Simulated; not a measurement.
# GaN (zinc blende in a hexagonal cell): relaxing cell and atoms and single point

Aim: for GaN (zinc blende in a hexagonal cell), 2 runs in a chain (relaxing cell and atoms and single point).

Method: DFT PBE, scalar-relativistic, plane waves, PAW.

**Experimental background.**

A printed reference work, textbook reports, for a bulk crystal of GaN at 0 K: band gap 3.299 eV (direct).

How close the calculation comes is told below.

## (1) The system as given

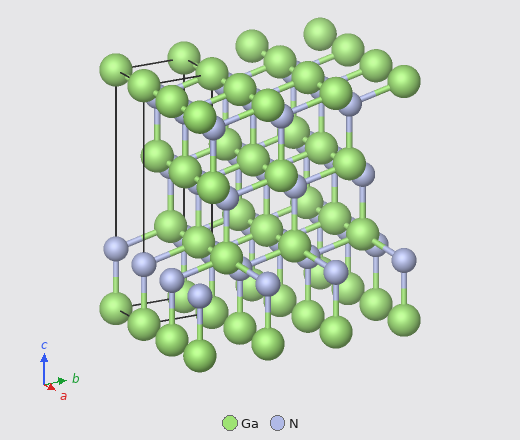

Start, viewed slightly off an axis; gallium green, nitrogen light blue. 3×3×1 cells are drawn. Atoms on the faces are drawn again on the opposite ones.

Coordinates:

```cif
data_structure
_symmetry_space_group_name_H-M 'P 1'
_symmetry_Int_Tables_number 1
_cell_length_a 3.1900
_cell_length_b 3.1900
_cell_length_c 7.8139
_cell_angle_alpha 90.000
_cell_angle_beta 90.000
_cell_angle_gamma 120.000
_cell_volume 68.86
loop_
_atom_site_label
_atom_site_type_symbol
_atom_site_fract_x
_atom_site_fract_y
_atom_site_fract_z
_atom_site_occupancy
Ga1 Ga 0.00000 0.00000 0.00000 1
Ga2 Ga 0.33333 0.66667 0.33333 1
Ga3 Ga 0.66667 0.33333 0.66667 1
N1 N 0.00000 0.00000 0.25000 1
N2 N 0.33333 0.66667 0.58333 1
N3 N 0.66667 0.33333 0.91667 1
```

## (2) Relaxing cell and atoms: GaN (zinc blende in a hexagonal cell), no spin

The input, input.yaml:

```yaml
crystal:
  lattice:
    - [3.19, 0.0, 0.0]
    - [-1.595, 2.7626210381, 0.0]
    - [0.0, 0.0, 7.8138722795]
  atoms:
    - { symbol: Ga, position: [0.0, 0.0, 0.0] }
    - { symbol: Ga, position: [0.3333333333, 0.6666666667, 0.3333333333] }
    - { symbol: Ga, position: [0.6666666667, 0.3333333333, 0.6666666667] }
    - { symbol: "N", position: [0.0, 0.0, 0.25] }
    - { symbol: "N", position: [0.3333333333, 0.6666666667, 0.5833333333] }
    - { symbol: "N", position: [0.6666666667, 0.3333333333, 0.9166666667] }
scf:
  occupations: { method: fixed }
output:
  forces: true
  stress: true
  eigenvalues: true
hamiltonian:
  xc: pbe
kpoints:
  mp_grid: { grid: [8, 8, 4] }
relax:
  f_tol: 0.005
  max_steps: 60
  cell: { stress_tol: 0.03 }
```

Command:

```bash
$ dft run input.yaml --threads 1 --pin off --max-ram 4096MiB --backend cpu --events-out ev --progress --plain --runs-dir out
```

The program printed:

```text
Engine: dft, x86_64-unknown-linux-gnu
Pseudopotentials: kind: paw
Pseudopotential: Ga, paw, valence charge 13, recommended cutoff 420 eV (normal), Ga.paw
Pseudopotential: N, paw, valence charge 5, recommended cutoff 420 eV (normal), N.paw
Functional definition: PBE
  parameter kappa = 0.804
  parameter beta = 0.06672455060314922
  exchange = pbe_x(kappa = kappa, mu = beta*pi^2/3)
  correlation = pbe_c(beta = beta)
Crystal: 6 atoms, lattice volume = 68.862 Å³
Basis set: ecut = 420 eV, 1359 PW (Γ), exchange–correlation on 48×48×108 points (8 copies of the dense FFT grid, shifted against one another)
Bands: 33, of which v1, the nominal top of the filled ones, is band 27 counted from 1 (26 counted from 0)
Symmetry: 18 space group operations
Space group: F-43m (ITA 216), of the structure as read, at distance tolerance 4.1e-5 Å
k-points: 35 of 256 (time reversal used)
Non-local potential: Ga, projectors of the file, l = 0: 2, l = 1: 2, l = 2: 3, l = 3: 1
Non-local potential: N, projectors of the file, l = 0: 2, l = 1: 2, l = 2: 1
PAW form: soft (Blöchl's): semilocal exchange-correlation on the pseudo side does not see the compensation charge
PAW one-centre angular grid: Ga, 590 points (default); XC on 64 Gauss nodes
PAW one-centre angular grid: N, 110 points (default); XC on 64 Gauss nodes
Initial density: superposition of atomic densities (neutral atoms: chi_scale 0, normalization atom), corrected by the library's trained network
Initial wavefunctions: pseudopotential atomic-orbital guess
Functional: x = pbe(κ = 0.804, μ = 0.2195149727645171), c = pbe(β = 0.06672455060314922)
SCF iter   1: F=—  HF=-12503.699156 eV  |F-HF|=—  |Δ(HF+E_count)|=         —  Δρ=6.28e-4  dr2=9.12e-5  ethr=1.77e-3  ⟨swp⟩=4.9  Hψ=3748  notcnv=0  defer=119
preconditioner: auto → Resta (q_TF=auto, 2.620 Å⁻¹)  ε∞=5.0  [insulator: Δε(μ)=1.696 eV  Ē_g=16.497 eV  n_scr=24 (ndim 8)  ℏωp=32.9 eV  f_vac=0.001  ε∞_Penn≈5.0]
SCF iter   2: F=—  HF=-12503.699888 eV  |F-HF|=—  |Δ(HF+E_count)|=   7.33e-4  Δρ=3.73e-4  dr2=3.73e-5  ethr=1.69e-7  ⟨swp⟩=3.0  Hψ=2847  notcnv=0  defer=137
SCF iter   3: F=—  HF=-12503.700012 eV  |F-HF|=—  |Δ(HF+E_count)|=   1.24e-4  Δρ=1.88e-4  dr2=1.18e-5  ethr=6.91e-8  ⟨swp⟩=2.0  Hψ=1852  notcnv=0  defer=137
SCF iter   4: F=—  HF=-12503.700062 eV  |F-HF|=—  |Δ(HF+E_count)|=   5.01e-5  Δρ=4.08e-5  dr2=9.37e-7  ethr=2.18e-8  ⟨swp⟩=2.0  Hψ=2044  notcnv=0  defer=140
iter 5 did not close the SCF: its close was put off for the readings that it lacked (scf_convergence_deferred on its scf_iter line)
SCF iter   5: F=-12503.700063 eV  HF=-12503.700063 eV  |F-HF|=1.04e-7  |Δ(HF+E_count)|=   8.46e-7  Δρ=1.10e-5  dr2=8.18e-8  ethr=1.73e-9  ⟨swp⟩=2.6  Hψ=2180  notcnv=0  defer=139
SCF iter   6: F=-12503.700063 eV  HF=-12503.700063 eV  |F-HF|=3.71e-9  |Δ(HF+E_count)|=   1.16e-7  Δρ=3.91e-6  dr2=8.34e-9  ethr=1.52e-10  ⟨swp⟩=7.5  Hψ=5157  notcnv=0
SCF 1 converged in 6 iterations: F = -12503.700063 eV  dr2 = 8.34e-9
relax step   1: F+E_penalty+E_count = -12503.70006340 eV  Δ(F+E_penalty+E_count) = +0.000e0 eV  max|allowed force component| = 1.823e-4 eV/Å  Δτ_max = 0.0000 Å  P = +4.469 GPa  Ω = 68.862 Å³  (6 SCF iters, dr2 threshold 1.00e-7 eV, accepted)
Crystal: 6 atoms, lattice volume = 69.865 Å³
Basis set: ecut = 420 eV, 1395 PW (Γ), exchange–correlation on 48×48×108 points (8 copies of the dense FFT grid, shifted against one another)
Initial density: handed on by an earlier stage of this run
Initial wavefunctions: those handed on with the density
iter 1 solved again at ethr=1.14e-5 eV; its pass at ethr=3.10e-3 eV (dr2=6.18e-3 eV) is discarded
SCF iter   1: F=—  HF=-12503.717678 eV  |F-HF|=—  |Δ(HF+E_count)|=         —  Δρ=2.77e-3  dr2=6.05e-3  ethr=1.14e-5  ⟨swp⟩=1.3  Hψ=4415  notcnv=0  defer=125
preconditioner: auto → Resta (q_TF=auto, 2.614 Å⁻¹)  ε∞=5.0  [insulator: Δε(μ)=1.586 eV  Ē_g=16.394 eV  n_scr=24 (ndim 8)  ℏωp=32.6 eV  f_vac=0.003  ε∞_Penn≈5.0]
SCF iter   2: F=—  HF=-12503.716103 eV  |F-HF|=—  |Δ(HF+E_count)|=   1.58e-3  Δρ=5.93e-4  dr2=2.57e-4  ethr=1.12e-5  ⟨swp⟩=2.0  Hψ=1490  notcnv=0  defer=136
SCF iter   3: F=—  HF=-12503.716140 eV  |F-HF|=—  |Δ(HF+E_count)|=   3.79e-5  Δρ=3.64e-4  dr2=7.78e-5  ethr=4.75e-7  ⟨swp⟩=1.9  Hψ=1912  notcnv=0  defer=60
SCF iter   4: F=—  HF=-12503.716173 eV  |F-HF|=—  |Δ(HF+E_count)|=   3.28e-5  Δρ=9.20e-5  dr2=4.79e-6  ethr=1.44e-7  ⟨swp⟩=2.7  Hψ=2290  notcnv=0  defer=119
SCF iter   5: F=—  HF=-12503.716170 eV  |F-HF|=—  |Δ(HF+E_count)|=   3.43e-6  Δρ=4.23e-5  dr2=6.74e-7  ethr=1.11e-9  ⟨swp⟩=8.6  Hψ=5476  notcnv=0
SCF iter   6: F=-12503.716171 eV  HF=-12503.716171 eV  |F-HF|=9.29e-9  |Δ(HF+E_count)|=   1.06e-6  Δρ=9.81e-6  dr2=5.59e-8  ethr=1.11e-9  ⟨swp⟩=5.0  Hψ=4738  notcnv=0
SCF 2 converged in 6 iterations: F = -12503.716171 eV  dr2 = 5.59e-8
relax step   2: F+E_penalty+E_count = -12503.71617081 eV  Δ(F+E_penalty+E_count) = -1.611e-2 eV  max|allowed force component| = 5.694e-5 eV/Å  Δτ_max = 0.0000 Å  P = +1.717 GPa  Ω = 69.865 Å³  energy of the carried Pulay correction = -3.159e-3 eV  (6 SCF iters, dr2 threshold 6.00e-7 eV, accepted)
Crystal: 6 atoms, lattice volume = 70.506 Å³
iter 1 solved again at ethr=4.31e-6 eV; its pass at ethr=3.10e-3 eV (dr2=2.33e-3 eV) is discarded
SCF iter   1: F=—  HF=-12503.718285 eV  |F-HF|=—  |Δ(HF+E_count)|=         —  Δρ=1.71e-3  dr2=2.34e-3  ethr=4.31e-6  ⟨swp⟩=2.0  Hψ=4320  notcnv=0  defer=132
preconditioner: auto → Resta (q_TF=auto, 2.610 Å⁻¹)  ε∞=5.0  [insulator: Δε(μ)=1.535 eV  Ē_g=16.331 eV  n_scr=24 (ndim 8)  ℏωp=32.5 eV  f_vac=0.003  ε∞_Penn≈5.0]
SCF iter   2: F=—  HF=-12503.717670 eV  |F-HF|=—  |Δ(HF+E_count)|=   6.15e-4  Δρ=3.68e-4  dr2=1.00e-4  ethr=4.31e-6  ⟨swp⟩=2.0  Hψ=1493  notcnv=0  defer=135
SCF iter   3: F=—  HF=-12503.717703 eV  |F-HF|=—  |Δ(HF+E_count)|=   3.25e-5  Δρ=2.26e-4  dr2=3.11e-5  ethr=1.85e-7  ⟨swp⟩=1.6  Hψ=1625  notcnv=0  defer=48
SCF iter   4: F=—  HF=-12503.717715 eV  |F-HF|=—  |Δ(HF+E_count)|=   1.27e-5  Δρ=4.63e-5  dr2=1.22e-6  ethr=5.76e-8  ⟨swp⟩=3.0  Hψ=2240  notcnv=0  defer=48
SCF iter   5: F=-12503.717715 eV  HF=-12503.717715 eV  |F-HF|=2.84e-7  |Δ(HF+E_count)|=   5.80e-7  Δρ=2.52e-5  dr2=2.26e-7  ethr=1.11e-9  ⟨swp⟩=8.0  Hψ=5398  notcnv=0
SCF 3 converged in 5 iterations: F = -12503.717715 eV  dr2 = 2.26e-7
relax step   3: F+E_penalty+E_count = -12503.71771495 eV  Δ(F+E_penalty+E_count) = -1.544e-3 eV  max|allowed force component| = 1.093e-5 eV/Å  Δτ_max = 0.0000 Å  P = +0.064 GPa  Ω = 70.506 Å³  energy of the carried Pulay correction = -5.154e-3 eV  (5 SCF iters, dr2 threshold 6.00e-7 eV, accepted)
[... 9 lines left out ...]
relax step   4: F+E_penalty+E_count = -12503.71764268 eV  Δ(F+E_penalty+E_count) = +7.227e-5 eV  max|allowed force component| = 7.574e-6 eV/Å  Δτ_max = 0.0000 Å  P = +0.001 GPa  Ω = 70.531 Å³  energy of the carried Pulay correction = -5.232e-3 eV  (5 SCF iters, dr2 threshold 1.04e-8 eV, accepted)
[... 11 lines left out ...]
relax step   5: F+E_penalty+E_count = -12503.72326291 eV  Δ(F+E_penalty+E_count) = -5.620e-3 eV  max|allowed force component| = 4.971e-6 eV/Å  Δτ_max = 0.0000 Å  P = +0.112 GPa  Ω = 70.531 Å³  stress off target by 1.13e-1 GPa  SCF on the basis re-selected at this cell (its energy is not comparable with the rows above)  (7 SCF iters)
[... 9 lines left out ...]
relax step   6: F+E_penalty+E_count = -12503.72314026 eV  Δ(F+E_penalty+E_count) = +1.226e-4 eV  max|allowed force component| = 1.683e-5 eV/Å  Δτ_max = 0.0000 Å  P = +0.002 GPa  Ω = 70.576 Å³  energy of the carried Pulay correction = -1.385e-4 eV  (4 SCF iters, dr2 threshold 3.18e-8 eV, accepted)
iter 1 solved again at ethr=1.64e-8 eV; its pass at ethr=3.10e-3 eV (dr2=8.84e-6 eV) is discarded
SCF iter   1: F=—  HF=-12503.723118 eV  |F-HF|=—  |Δ(HF+E_count)|=         —  Δρ=3.24e-6  dr2=6.15e-9  ethr=1.64e-8  ⟨swp⟩=3.1  Hψ=6982  notcnv=0  defer=136
preconditioner: auto → Resta (q_TF=auto, 2.609 Å⁻¹)  ε∞=5.0  [insulator: Δε(μ)=1.541 eV  Ē_g=16.329 eV  n_scr=24 (ndim 8)  ℏωp=32.5 eV  f_vac=0.003  ε∞_Penn≈5.0]
SCF iter   2: F=—  HF=-12503.723140 eV  |F-HF|=—  |Δ(HF+E_count)|=   2.24e-5  Δρ=1.72e-6  dr2=1.69e-9  ethr=1.14e-11  ⟨swp⟩=2.5  Hψ=2089  notcnv=0  defer=54
SCF iter   3: F=—  HF=-12503.723140 eV  |F-HF|=—  |Δ(HF+E_count)|=  9.57e-10  Δρ=1.11e-6  dr2=8.68e-10  ethr=3.12e-12  ⟨swp⟩=2.6  Hψ=2057  notcnv=0  defer=54
SCF iter   4: F=—  HF=-12503.723140 eV  |F-HF|=—  |Δ(HF+E_count)|=   1.09e-9  Δρ=4.45e-7  dr2=1.38e-10  ethr=1.61e-12  ⟨swp⟩=2.3  Hψ=1858  notcnv=0  defer=54
SCF iter   5: F=-12503.723140 eV  HF=-12503.723140 eV  |F-HF|=1.09e-11  |Δ(HF+E_count)|=  1.31e-10  Δρ=1.59e-7  dr2=7.06e-12  ethr=1.00e-12  ⟨swp⟩=9.3  Hψ=6368  notcnv=0
SCF 7 converged in 5 iterations: F = -12503.723140 eV  dr2 = 7.06e-12
relax step   7: F+E_penalty+E_count = -12503.72314027 eV  Δ(F+E_penalty+E_count) = -9.575e-9 eV  max|allowed force component| = 1.624e-5 eV/Å  Δτ_max = 0.0000 Å  P = +0.003 GPa  Ω = 70.576 Å³  stress off target by 3.82e-3 GPa  SCF on the basis re-selected at this cell (its energy is not comparable with the rows above)  (5 SCF iters)
basis re-selected at this cell: Δ(F+E_penalty+E_count) = -9.575e-9 eV, ΔP = +0.001 GPa vs the last step (what re-selecting the basis moved, of the pressure what is left beyond the Pulay correction that the steps carried, after the strain that the cell walked since its last selection, with what the two solves' SCF thresholds leave and, on support functions, any second-order correction that the steps lacked; it is no measure of the basis error at this ecutwfc). This SCF's stress stands 3.82e-3 GPa from its target on what of the cell is left free (relax.cell.stress_tol is 3.00e-2 GPa) and its largest allowed force component is 1.62e-5 eV/Å (relax.f_tol is 5.00e-3 eV/Å): within both
SCF converged after 5 iterations
Free energy (F): -12503.723140 eV
Harris-Foulkes:  -12503.723140 eV  (|F-HF|=1.09e-11)
Internal energy: -12503.723140 eV  (E = F + TS)
E sigma→0 (E₀):  -12503.723140 eV
Fermi energy:    9.238765 eV
--- Per-component energies (eV) ---
  E_band       = -36.776882
  E_kinetic    = 738.008696
  E_local      = -5914.317889  (includes V_loc(G=0)·N_el)
  E_nonlocal   = 1422.693928
  E_hartree    = 2714.966968
  E_xc         = -385.217753
  E_vxc        = -400.834996  (∫ρ·V_xc dr)
  E_paw        = -6360.961371  (= ΣΔE_a)
  E_vpaw       = -1312.260679  (= ΣTr[D̂ρ^β])
  E_aug_tail   = 0.000093  (compensation charges beyond the density's cutoff)
  E_ewald      = -4718.895810
  E_smearing   = -0.000000  (= −TS)
  E_closure    = -0.000000  (closes the sum)
  Σ components = -12503.723140   (vs F -12503.723140, Δ=0.00e0)
--- Forces (eV/Å), atoms counted from 1 ---
  atom   1  Ga    -0.00000000     0.00000000    -0.00001584
  atom   2  Ga     0.00000000     0.00000000    -0.00001584
  atom   3  Ga     0.00000000     0.00000000    -0.00001584
  atom   4  N      0.00000000    -0.00000000     0.00001664
  atom   5  N      0.00000000    -0.00000000     0.00001664
  atom   6  N     -0.00000000    -0.00000000     0.00001664
  max |Σ_I F_I| component: 2.38e-6 eV/Å
--- Stress (GPa, compression-positive) ---
        0.003824      -0.000000       0.000000
       -0.000000       0.003824      -0.000000
        0.000000      -0.000000       0.002109
  P = ⅓ Tr σ = 0.0033 GPa (0.033 kbar)
--- Band table (eV; the first three rows and the last of 35) ---
  k-point 0: bands = ["-6.4630", "-5.7897", "-5.7897", "-4.2270", "-4.2270", "-4.2270", "-4.1549", "-4.1549", "-4.1549", "-4.1549", "-3.9365", "-3.9365", "-3.9172", "-3.9172", "-3.9172", "-3.9172", "-3.4165", "-3.4165", "3.9805", "3.9805", "8.5125", "8.5125", "8.5125", "8.5125", "9.2387", "9.2387", "9.2388", "10.7795", "13.5213", "13.5213", "17.7284", "17.7284", "19.3770"]
  k-point 1: bands = ["-6.3910", "-5.9702", "-5.6945", "-4.2182", "-4.2182", "-4.1988", "-4.1713", "-4.1713", "-4.1484", "-4.1484", "-3.9374", "-3.9374", "-3.9319", "-3.9319", "-3.9004", "-3.9004", "-3.8435", "-2.9186", "2.8422", "5.4320", "8.3583", "8.3583", "8.3935", "8.7357", "8.7357", "9.1660", "9.1660", "11.4642", "13.1279", "13.6618", "17.7805", "17.8630", "19.0120"]
  k-point 2: bands = ["-6.2010", "-6.2010", "-5.6671", "-4.1960", "-4.1960", "-4.1960", "-4.1960", "-4.1471", "-4.1471", "-4.0911", "-4.0911", "-3.9377", "-3.9377", "-3.9377", "-3.9377", "-3.8931", "-3.8931", "-2.6716", "2.3796", "6.9634", "6.9634", "8.3035", "8.3035", "8.9765", "8.9765", "8.9765", "8.9765", "12.4091", "12.4091", "13.6890", "17.8215", "18.3365", "18.3365"]
  k-point 34: bands = ["-5.5827", "-5.5408", "-5.5408", "-4.1312", "-4.1034", "-4.1034", "-4.0748", "-4.0599", "-4.0599", "-3.9544", "-3.9544", "-3.9530", "-3.9115", "-3.9115", "-3.9059", "-2.3681", "-2.1801", "-2.1801", "2.9793", "3.5380", "3.5380", "5.5684", "5.5684", "6.3147", "6.6611", "6.6611", "7.5337", "15.3175", "15.3175", "15.6545", "16.1859", "16.9049", "16.9049"]
--- Relaxed structure (5 steps of the walk, 5 accepted, 2 SCFs on fresh bases) ---
  F+E_penalty+E_count = -12503.72314027 eV   max|allowed force component| = 1.624e-5 eV/Å   (the final SCF, on the basis selected at the relaxed cell)
  cell:  # Å, volume = 70.5756 Å³
    - [3.216273446862165, 0.0, 6.7264612934521755e-18]
    - [-1.6081367234310826, 2.785374510499975, -3.3632306467260897e-18]
    - [1.6476397943502427e-17, -7.038992309190827e-34, 7.878039279596238]
  atoms:
    - { symbol: Ga, position: [-7.190581632223442e-22, -1.7131533534198673e-33, -2.289859298560082e-6] }
    - { symbol: Ga, position: [0.3333333333333333, 0.6666666666666666, 0.33333104347403475] }
    - { symbol: Ga, position: [0.6666666666666666, 0.3333333333333333, 0.6666643768073682] }
    - { symbol: N, position: [7.190581632223055e-22, 1.710571358361637e-33, 0.25000228985929857] }
    - { symbol: N, position: [0.3333333333333333, 0.6666666666666666, 0.5833356231926319] }
    - { symbol: N, position: [0.6666666666666666, 0.3333333333333333, 0.9166689565259654] }
```

Run time: 97 s. Hardware: 1 thread of Intel Xeon at 2.30GHz, shared host; peak memory 0.4 GiB.

The steps of the relaxation:

| step | energy from step 1 (eV/cell) | largest force component (eV/Å) | pressure (GPa) | volume (Å³) |
| --- | --- | --- | --- | --- |
| 1 | 0.0000 | 0.0002 | 4.47 | 68.86 |
| 2 | -0.0161 | 0.0001 | 1.72 | 69.87 |
| 3 | -0.0177 | 0.0000 | 0.06 | 70.51 |
| 4 | -0.0176 | 0.0000 | 0.00 | 70.53 |
| 5 | -0.0232 | 0.0000 | 0.11 | 70.53 |
| 6 | -0.0231 | 0.0000 | 0.00 | 70.58 |
| 7 | -0.0231 | 0.0000 | 0.00 | 70.58 |

Step 1 is the start. Steps 5, 7 each repeat the geometry before them on a plane-wave basis chosen anew, so the energy can jump there without any move.

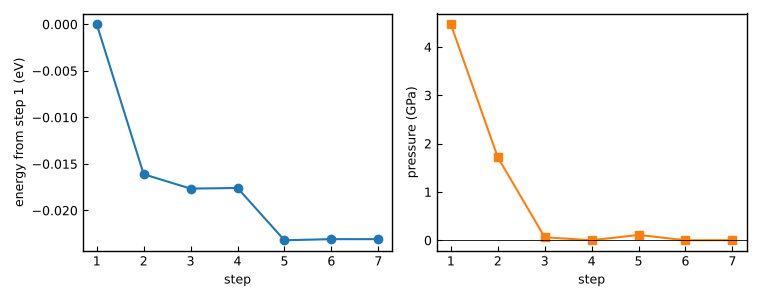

Energy and pressure along the relaxation.

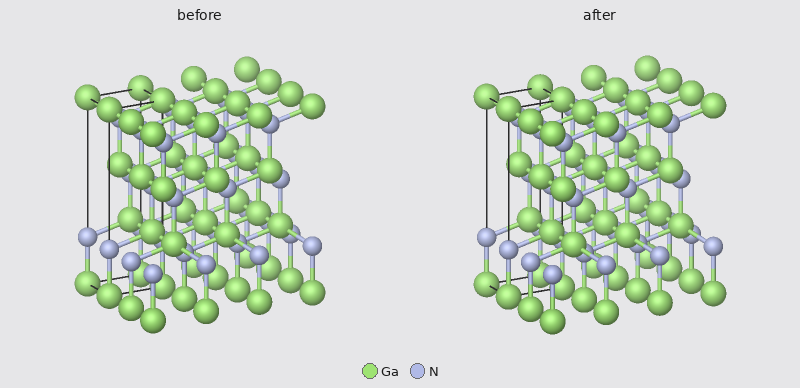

Before and after, at one scale. The change is too small to see at this scale.

|  | before | after | change |
| --- | --- | --- | --- |
| a (Å) | 3.190 | 3.216 | +0.8 % |
| b (Å) | 3.190 | 3.216 | +0.8 % |
| c (Å) | 7.814 | 7.878 | +0.8 % |
| volume (Å³/atom) | 11.48 | 11.76 | +2.5 % |
| shortest distance (Å) | 1.953 | 1.970 | +0.8 % |
| space group (0.01 Å) | F-43m | F-43m | same |

Forces and stress were held to the start's 18 operations: a distortion of lower symmetry was not tested.

## (3) Single point

It takes the final geometry of step 2.

The input, input.yaml:

```yaml
crystal:
  lattice:
    - [3.2162734469, 0.0, 0.0]
    - [-1.6081367234, 2.7853745105, 0.0]
    - [0.0, 0.0, 7.8780392796]
  atoms:
    - { symbol: Ga, position: [0.0, 0.0, -2.2899e-06] }
    - { symbol: Ga, position: [0.3333333333, 0.6666666667, 0.3333310435] }
    - { symbol: Ga, position: [0.6666666667, 0.3333333333, 0.6666643768] }
    - { symbol: "N", position: [0.0, 0.0, 0.2500022899] }
    - { symbol: "N", position: [0.3333333333, 0.6666666667, 0.5833356232] }
    - { symbol: "N", position: [0.6666666667, 0.3333333333, 0.9166689565] }
scf:
  occupations: { method: fixed }
output:
  eigenvalues: true
  polarization: { axes: [b3], string_points: 12 }
hamiltonian:
  xc: pbe
kpoints:
  mp_grid: { grid: [8, 8, 4] }
```

Command:

```bash
$ dft run input.yaml --threads 1 --pin off --max-ram 4096MiB --backend cpu --events-out ev --progress --plain --runs-dir out
```

The program printed, shortened:

```text
[...]
[... 4 set-up lines as earlier in the session ...]
[...]
Crystal: 6 atoms, lattice volume = 70.576 Å³
Basis set: ecut = 420 eV, 1395 PW (Γ)
Bands: 33, of which v1, the nominal top of the filled ones, is band 27 counted from 1 (26 counted from 0)
[... 1 set-up line as earlier in the session ...]
Space group: R3m (ITA 160), of the structure as read, at distance tolerance 4.1e-5 Å
k-points: 35 of 256 (time reversal used)
[...]
SCF iter   1: F=—  HF=-12503.722277 eV  |F-HF|=—  |Δ(HF+E_count)|=         —  Δρ=6.64e-4  dr2=1.46e-4  ethr=1.77e-3  ⟨swp⟩=4.9  Hψ=3734  notcnv=0  defer=116
[...]
SCF iter   6: F=-12503.723129 eV  HF=-12503.723129 eV  |F-HF|=5.74e-9  |Δ(HF+E_count)|=   1.67e-7  Δρ=4.80e-6  dr2=1.58e-8  ethr=1.85e-10  ⟨swp⟩=7.3  Hψ=3317  notcnv=0
[...]
NSCF: frozen V_eff on 97 k-points
SCF converged after 6 iterations
Free energy (F): -12503.723129 eV
[...]
E sigma→0 (E₀):  -12503.723129 eV
Fermi energy:    9.238816 eV
[...]
--- Band table (eV; the first three rows and the last of 35) ---
[...]
--- Formal polarisation (Berry phase): one branch of a lattice of values; only differences between neighbouring runs are physical ---
  axis  mesh            electronic          ionic      p = total  spread (rad)  least overlap  resolved gap  δp at fixed H ≤   (phases in cycles; p mod 1; gap in eV; gap and δp judge the states as solved, not the mesh's step, its correction or the SCF's stop)
  b3    8×8×12          0.00003692    21.74994504    21.74998196      0.179157         0.9696        1.5407           3.2e-6
  quantum along a1:   0.04557202 e/Å² =    73.014423 µC/cm²
  quantum along a2:   0.04557202 e/Å² =    73.014423 µC/cm²
  quantum along a3:   0.11162551 e/Å² =   178.843776 µC/cm²
```

Run time: 65 s. Hardware: 1 thread of Intel Xeon at 2.30GHz, shared host; peak memory 0.93 GiB.

## (4) Summary of results

```
step  volume (Å³/atom)  pressure (GPa)  energy above the lowest (meV/atom)  gap on the mesh (eV)  time
   2             11.76             0.0                                 0.0                  1.54  97 s
   3             11.76             n/a                                 0.0                  1.54  65 s
```

| quantity | value |
| --- | --- |
| relaxed cell, step 2 (conventional) | a = 4.548 Å, b = 4.548 Å, c = 4.548 Å, α = 90.00°, β = 90.00°, γ = 90.00° |

In words: Against the measured gap of GaN, 3.299 eV (direct; 0 K; a printed reference work, textbook), the calculated 1.54 eV is off by -1.76 eV. So large a miss can be the level of theory's own, or it may mean another phase, state or a wrong row. It is a Kohn-Sham gap, without temperature or zero-point motion. Semilocal functionals usually fall short of measured gaps.
